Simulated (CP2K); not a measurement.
# C3H6 (cyclopropane): PBE0/TZV2P-MOLOPT-PBE0-GTH (core potential)

Aim: the energy change on altering one bond length of C3H6 (cyclopropane) at PBE0/TZV2P-MOLOPT-PBE0-GTH (core potential), from 2 runs. 

The results are computed with CP2K 2026.2.

**What is known from experiment.**

Q: What is known of its heat of combustion and formation?
A: Reference works give a combustion enthalpy of −2091.3 kJ/mol, with carbon dioxide gas and liquid water as products [4][5]; one of them refers it to 298.15 K [5]. A third compilation gives −499.89 kcal/mol from combustion calorimetry [6], which is the same to within about 0.3 kJ/mol after conversion. A calculation with gaseous water must allow for condensation, which makes the measured reaction more exothermic by roughly 44 kJ per mole of water. The compiled standard enthalpy of formation of the gas is 53.3 kJ/mol, and its standard entropy is 237.6 J/(K mol) [1].

Q: How long is the C–H bond?
A: A compiled value is 1.089 Å [2]. Anharmonic vibration makes an averaged C–H distance longer than the equilibrium one, typically by 0.01 to 0.02 Å, so a static optimisation should give a slightly shorter bond.

Q: How readily does it lose an electron or take up a proton?
A: The compiled first ionization energy is 9.86 eV [3]. It is adiabatic, so it is to be compared with the difference between the relaxed molecule and the relaxed cation, not with a vertical transition. The gas-phase proton affinity is compiled as 179.8 kcal/mol, on an older scale and for the cyclic protonated product, not a ring-opened cation [11].

Q: What does NMR show?
A: Compiled data put the ring protons at 0.2 ppm [9], well upfield of ordinary alkane CH₂ groups. The one-bond C–H coupling is 161.0 Hz [7]. Between protons, the geminal coupling is −4.3 Hz, and the vicinal couplings are 8.97 Hz (cis) and 5.58 Hz (trans) [8]; these were probably measured in the liquid or in solution, not in the gas.

Q: How polarisable is the molecule?
A: A reference work gives a mean static polarisability of 6.3 × 10⁻⁴⁰ C² m² J⁻¹, derived from the dielectric constant [10]. It includes the vibrational (atomic) polarisation, so a purely electronic calculation leaves out part of it.

Sources

[1] a printed reference work, on standard thermodynamic data of inorganic and organic substances
[2] a printed reference work, on semiempirical molecular orbital calculations of molecular geometries
[3] a printed reference work, on ionization energies and electron affinities of organic molecules
[4] a printed reference work, on combustion and vaporisation enthalpies of simple compounds
[5] a printed reference work, on standard thermochemical data of inorganic and organic substances
[6] a printed reference work, on heats of combustion of organic compounds
[7] a printed reference work, on carbon-13 NMR shifts and coupling constants
[8] a printed reference work, on proton NMR spin systems and coupling constants
[9] a printed reference work, on proton NMR shifts, units and azeotrope tables
[10] a printed reference work, on molecular polarisabilities and hyperpolarisabilities of small molecules
[11] a printed reference work, on ion-molecule reactions and isomeric ion reactivity

The runs below aren't set against these values.

### Step 1. The structure to begin with

C3H6: 9 atoms, total charge 0, spin state singlet. SMILES: `C1CC1`. The shape is that of a PBE0-D4/def2-TZVP optimisation.

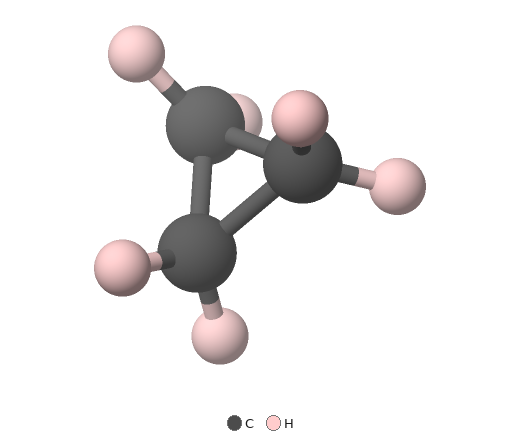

The structure, seen from a chosen angle (carbon dark grey, hydrogen pink).

### Step 2. A single-point energy at PBE0/TZV2P-MOLOPT-PBE0-GTH (core potential)

job.inp reads:

```
&FORCE_EVAL
  METHOD QUICKSTEP
  &DFT
    BASIS_SET_FILE_NAME BASIS_MOLOPT_UZH
    BASIS_SET_FILE_NAME BASIS_ADMM_UZH
    POTENTIAL_FILE_NAME POTENTIAL_UZH
    CHARGE 0
    MULTIPLICITY 1
    &QS
      METHOD GPW
      EPS_DEFAULT 1.0E-10
    &END QS
    # plane-wave cutoff in Ry
    &MGRID
      CUTOFF 400
      REL_CUTOFF 50
      NGRIDS 4
    &END MGRID
    # isolated system
    &POISSON
      PERIODIC NONE
      POISSON_SOLVER WAVELET
    &END POISSON
    &SCF
      SCF_GUESS ATOMIC
      EPS_SCF 1.0E-06
      MAX_SCF 100
      ADDED_MOS 3
      &DIAGONALIZATION
        ALGORITHM STANDARD
      &END DIAGONALIZATION
      &MIXING
        METHOD DIRECT_P_MIXING
        ALPHA 0.4
      &END MIXING
    &END SCF
    &XC
      &XC_FUNCTIONAL
        &PBE
          SCALE_X 0.75
          SCALE_C 1.0
        &END PBE
      &END XC_FUNCTIONAL
      &HF
        FRACTION 0.25
        &SCREENING
          EPS_SCHWARZ 1.0E-09
          SCREEN_ON_INITIAL_P F
        &END SCREENING
        &INTERACTION_POTENTIAL
          POTENTIAL_TYPE COULOMB
        &END INTERACTION_POTENTIAL
        &MEMORY
          MAX_MEMORY 1050
        &END MEMORY
      &END HF
    &END XC
    &AUXILIARY_DENSITY_MATRIX_METHOD
      ADMM_TYPE ADMMS
      EXCH_CORRECTION_FUNC PBEX
    &END AUXILIARY_DENSITY_MATRIX_METHOD
    # extra output
    &PRINT
      &MOMENTS
        PERIODIC F
        REFERENCE COM
        MAX_MOMENT 1
      &END MOMENTS
      &MO ON
        ENERGIES T
        OCCUPATION_NUMBERS T
        NDIGITS 6
        &EACH
          QS_SCF 0
        &END EACH
        ADD_LAST NUMERIC
      &END MO
      &HIRSHFELD OFF
      &END HIRSHFELD
    &END PRINT
  &END DFT
  &SUBSYS
    # vacuum box
    &CELL
      ABC [angstrom] 13 13 13
      PERIODIC NONE
    &END CELL
    &COORD
      C     -0.517900     0.019300    -0.686000
      C      0.732100     0.469600     0.003900
      C     -0.184700    -0.504300     0.676400
      H     -1.333400     0.726200    -0.773800
      H     -0.419800    -0.654400    -1.528000
      H      0.766100     1.482700     0.384900
      H      1.679800     0.102000    -0.369100
      H      0.140000    -1.533900     0.760300
      H     -0.773700    -0.153400     1.514500
    &END COORD
    &TOPOLOGY
      &CENTER_COORDINATES
      &END CENTER_COORDINATES
    &END TOPOLOGY
    &KIND C
      BASIS_SET ORB TZV2P-MOLOPT-PBE0-GTH-q4
      BASIS_SET AUX_FIT admm-tzp-q4
      POTENTIAL GTH-PBE0-q4
    &END KIND
    &KIND H
      BASIS_SET ORB TZV2P-MOLOPT-PBE0-GTH-q1
      BASIS_SET AUX_FIT admm-tzp-q1
      POTENTIAL GTH-PBE0-q1
    &END KIND
  &END SUBSYS
&END FORCE_EVAL

&GLOBAL
  PROJECT_NAME job
  RUN_TYPE ENERGY
  PRINT_LEVEL MEDIUM
&END GLOBAL
```

Command:

```bash
$ OMP_NUM_THREADS=1 cp2k.psmp job.inp > job.out
```

Output:

```text
CP2K| version string:                                       CP2K version 2026.2
[...]
 GLOBAL| Method name                                                        CP2K
[...]
 GLOBAL| Run type                                                         ENERGY
[...]
 DFT| Spin restricted Kohn-Sham (RKS) calculation                            RKS
 DFT| Multiplicity                                                             1
[...]
 DFT| Charge                                                                   0
[...]
 FUNCTIONAL| PBE:
 QS| Method:                                                                 GPW
[...]
 QS| Density cutoff [a.u.]:                                                200.0
[...]
 QS| Relative density cutoff [a.u.]:                                        25.0
[...]
                             - Atoms:                                          9
[...]
                             - Spherical basis functions:                    171
[...]
 Number of electrons:                                                         18
[...]
     1 P_Mix/Diag. 0.40E+00    7.3     4.69757801       -18.0822698627 -1.81E+01
[...]
    16 DIIS/Diag.  0.59E-06    5.6     0.00000046       -20.6194873253 -2.47E-12
  *** SCF run converged in    16 steps ***
[...]
  Overlap energy of the core charge distribution:               0.00000263855220
  Self energy of the core charge distribution:                -48.24924817061061
  Core Hamiltonian energy:                                     15.57663436494133
  Hartree energy:                                              19.48345104626883
  Exchange-correlation energy:                                 -5.72434129955052
  Hartree-Fock Exchange energy:                                -1.70598590494906
  Total energy:                                               -20.61948732534784
[...]
                     Mulliken Population Analysis
 #  Atom  Element  Kind  Atomic population                           Net charge
       1     C        1          4.108858                             -0.108858
       2     C        1          4.108822                             -0.108822
       3     C        1          4.108861                             -0.108861
       4     H        2          0.945573                              0.054427
       5     H        2          0.945574                              0.054426
       6     H        2          0.945581                              0.054419
       7     H        2          0.945578                              0.054422
       8     H        2          0.945577                              0.054423
       9     H        2          0.945576                              0.054424
 # Total charge                             18.000000                 -0.000000
[...]
  Dipole moment [Debye]
    X=  0.3042282E-05 Y= -0.6037188E-04 Z=  0.1517029E-04  Total=      0.0000623
 ENERGY| Total FORCE_EVAL ( QS ) energy [hartree]            -20.619487325347837
[...]
```

It took 95 s on 1 thread of Arm Neoverse V1, shared host; peak memory 1.8 GiB.

### Step 3. The distorted shape at the same level

job.inp reads:

```
&FORCE_EVAL
   METHOD QUICKSTEP
   &DFT
      BASIS_SET_FILE_NAME BASIS_MOLOPT_UZH
      BASIS_SET_FILE_NAME BASIS_ADMM_UZH
      POTENTIAL_FILE_NAME POTENTIAL_UZH
      &QS
         METHOD GPW
         EPS_DEFAULT 1.0E-10
      &END
      &MGRID
         CUTOFF 400
         REL_CUTOFF 50
         NGRIDS 4
      &END
      &POISSON
         PERIODIC NONE
         POISSON_SOLVER WAVELET
      &END
      &SCF
         SCF_GUESS ATOMIC
         EPS_SCF 1.0E-06
         MAX_SCF 150
         ADDED_MOS 3
         &DIAGONALIZATION
            ALGORITHM STANDARD
         &END
         &MIXING
            METHOD DIRECT_P_MIXING
            ALPHA 0.4
         &END
      &END
      &XC
         &XC_FUNCTIONAL
            &PBE
               SCALE_X 0.75
               SCALE_C 1.0
            &END
         &END
         &HF
            FRACTION 0.25
            &SCREENING
               EPS_SCHWARZ 1.0E-09
            &END
            &MEMORY
               MAX_MEMORY 1050
            &END
         &END
      &END
      &AUXILIARY_DENSITY_MATRIX_METHOD
         ADMM_TYPE ADMMS
         EXCH_CORRECTION_FUNC PBEX
      &END
      &PRINT
         &MOMENTS
            PERIODIC F
            REFERENCE COM
            MAX_MOMENT 1
         &END
         &MO ON
            ENERGIES T
            OCCUPATION_NUMBERS T
            NDIGITS 6
            &EACH
               QS_SCF 0
            &END
            ADD_LAST NUMERIC
         &END
         &HIRSHFELD OFF
         &END
      &END
   &END
   &SUBSYS
      &CELL
         ABC 13.3 13.3 13.3
         PERIODIC NONE
      &END
      &COORD
         C     -0.547326     0.221384    -0.433433
         C      0.702674     0.671684     0.256467
         C     -0.214126    -0.302216     0.928967
         H     -1.362826     0.928284    -0.521233
         H     -0.419800    -0.654400    -1.528000
         H      0.736674     1.684784     0.637467
         H      1.650374     0.304084    -0.116533
         H      0.110574    -1.331816     1.012867
         H     -0.803126     0.048684     1.767067
      &END
      &TOPOLOGY
         &CENTER_COORDINATES
         &END
      &END
      &KIND C
         BASIS_SET ORB TZV2P-MOLOPT-PBE0-GTH-q4
         BASIS_SET AUX_FIT admm-tzp-q4
         POTENTIAL GTH-PBE0-q4
      &END
      &KIND H
         BASIS_SET ORB TZV2P-MOLOPT-PBE0-GTH-q1
         BASIS_SET AUX_FIT admm-tzp-q1
         POTENTIAL GTH-PBE0-q1
      &END
   &END
&END
&GLOBAL
   PROJECT_NAME job
   RUN_TYPE ENERGY
   PRINT_LEVEL MEDIUM
&END
```

Command:

```bash
$ OMP_NUM_THREADS=1 cp2k.psmp -i job.inp > job.out 2>&1
```

Output (excerpt; [...] marks lines left out):

```text
CP2K| version string:                                       CP2K version 2026.2
[...]
 GLOBAL| Method name                                                        CP2K
[...]
 GLOBAL| Run type                                                         ENERGY
[...]
 DFT| Spin restricted Kohn-Sham (RKS) calculation                            RKS
 DFT| Multiplicity                                                             1
[...]
 DFT| Charge                                                                   0
[...]
 FUNCTIONAL| PBE:
 QS| Method:                                                                 GPW
[...]
 QS| Density cutoff [a.u.]:                                                200.0
[...]
 QS| Relative density cutoff [a.u.]:                                        25.0
[...]
                             - Atoms:                                          9
[...]
                             - Spherical basis functions:                    171
[...]
 Number of electrons:                                                         18
[...]
     1 P_Mix/Diag. 0.40E+00    7.9     4.12026193       -18.2561557616 -1.83E+01
[...]
    17 DIIS/Diag.  0.54E-06    6.5     0.00000043       -20.5804594990 -2.80E-12
  *** SCF run converged in    17 steps ***
[...]
  Overlap energy of the core charge distribution:               0.00000221012314
  Self energy of the core charge distribution:                -48.24924817061061
  Core Hamiltonian energy:                                     15.33035847288301
  Hartree energy:                                              19.67435194947993
  Exchange-correlation energy:                                 -5.65502046811356
  Hartree-Fock Exchange energy:                                -1.68090349271375
  Total energy:                                               -20.58045949895184
[...]
                     Mulliken Population Analysis
 #  Atom  Element  Kind  Atomic population                           Net charge
       1     C        1          4.152530                             -0.152530
       2     C        1          4.099856                             -0.099856
       3     C        1          4.099878                             -0.099878
[...]
  Dipole moment [Debye]
    X=  0.5986414E-01 Y=  0.1091463E+00 Z=  0.2396972E+00  Total=      0.2700951
 ENERGY| Total FORCE_EVAL ( QS ) energy [hartree]            -20.580459498951836
[...]
```

It took 1.9 min on 1 thread of Arm Neoverse V1, shared host; peak memory 1.8 GiB.

### Step 4. Outcome

Level: PBE0/TZV2P-MOLOPT-PBE0-GTH (core potential).

```
                                                         quantity         value
                                        first shape: total energy  -20.61949 Eh
                                       first shape: dipole moment        0.00 D
                                         first shape: HOMO energy      -8.38 eV
                                         first shape: LUMO energy       3.40 eV
                                       first shape: HOMO–LUMO gap      11.78 eV
                                    distorted shape: total energy  -20.58046 Eh
                                   distorted shape: dipole moment        0.27 D
                                     distorted shape: HOMO energy      -8.32 eV
                                     distorted shape: LUMO energy       1.64 eV
                                   distorted shape: HOMO–LUMO gap       9.96 eV
energy change with the C1–H5 bond stretched from 1.083 to 1.408 Å      1.062 eV
```

What this shows: With the C1–H5 bond stretched from 1.083 to 1.408 Å the energy rises by 1.06 eV (24 kcal/mol).
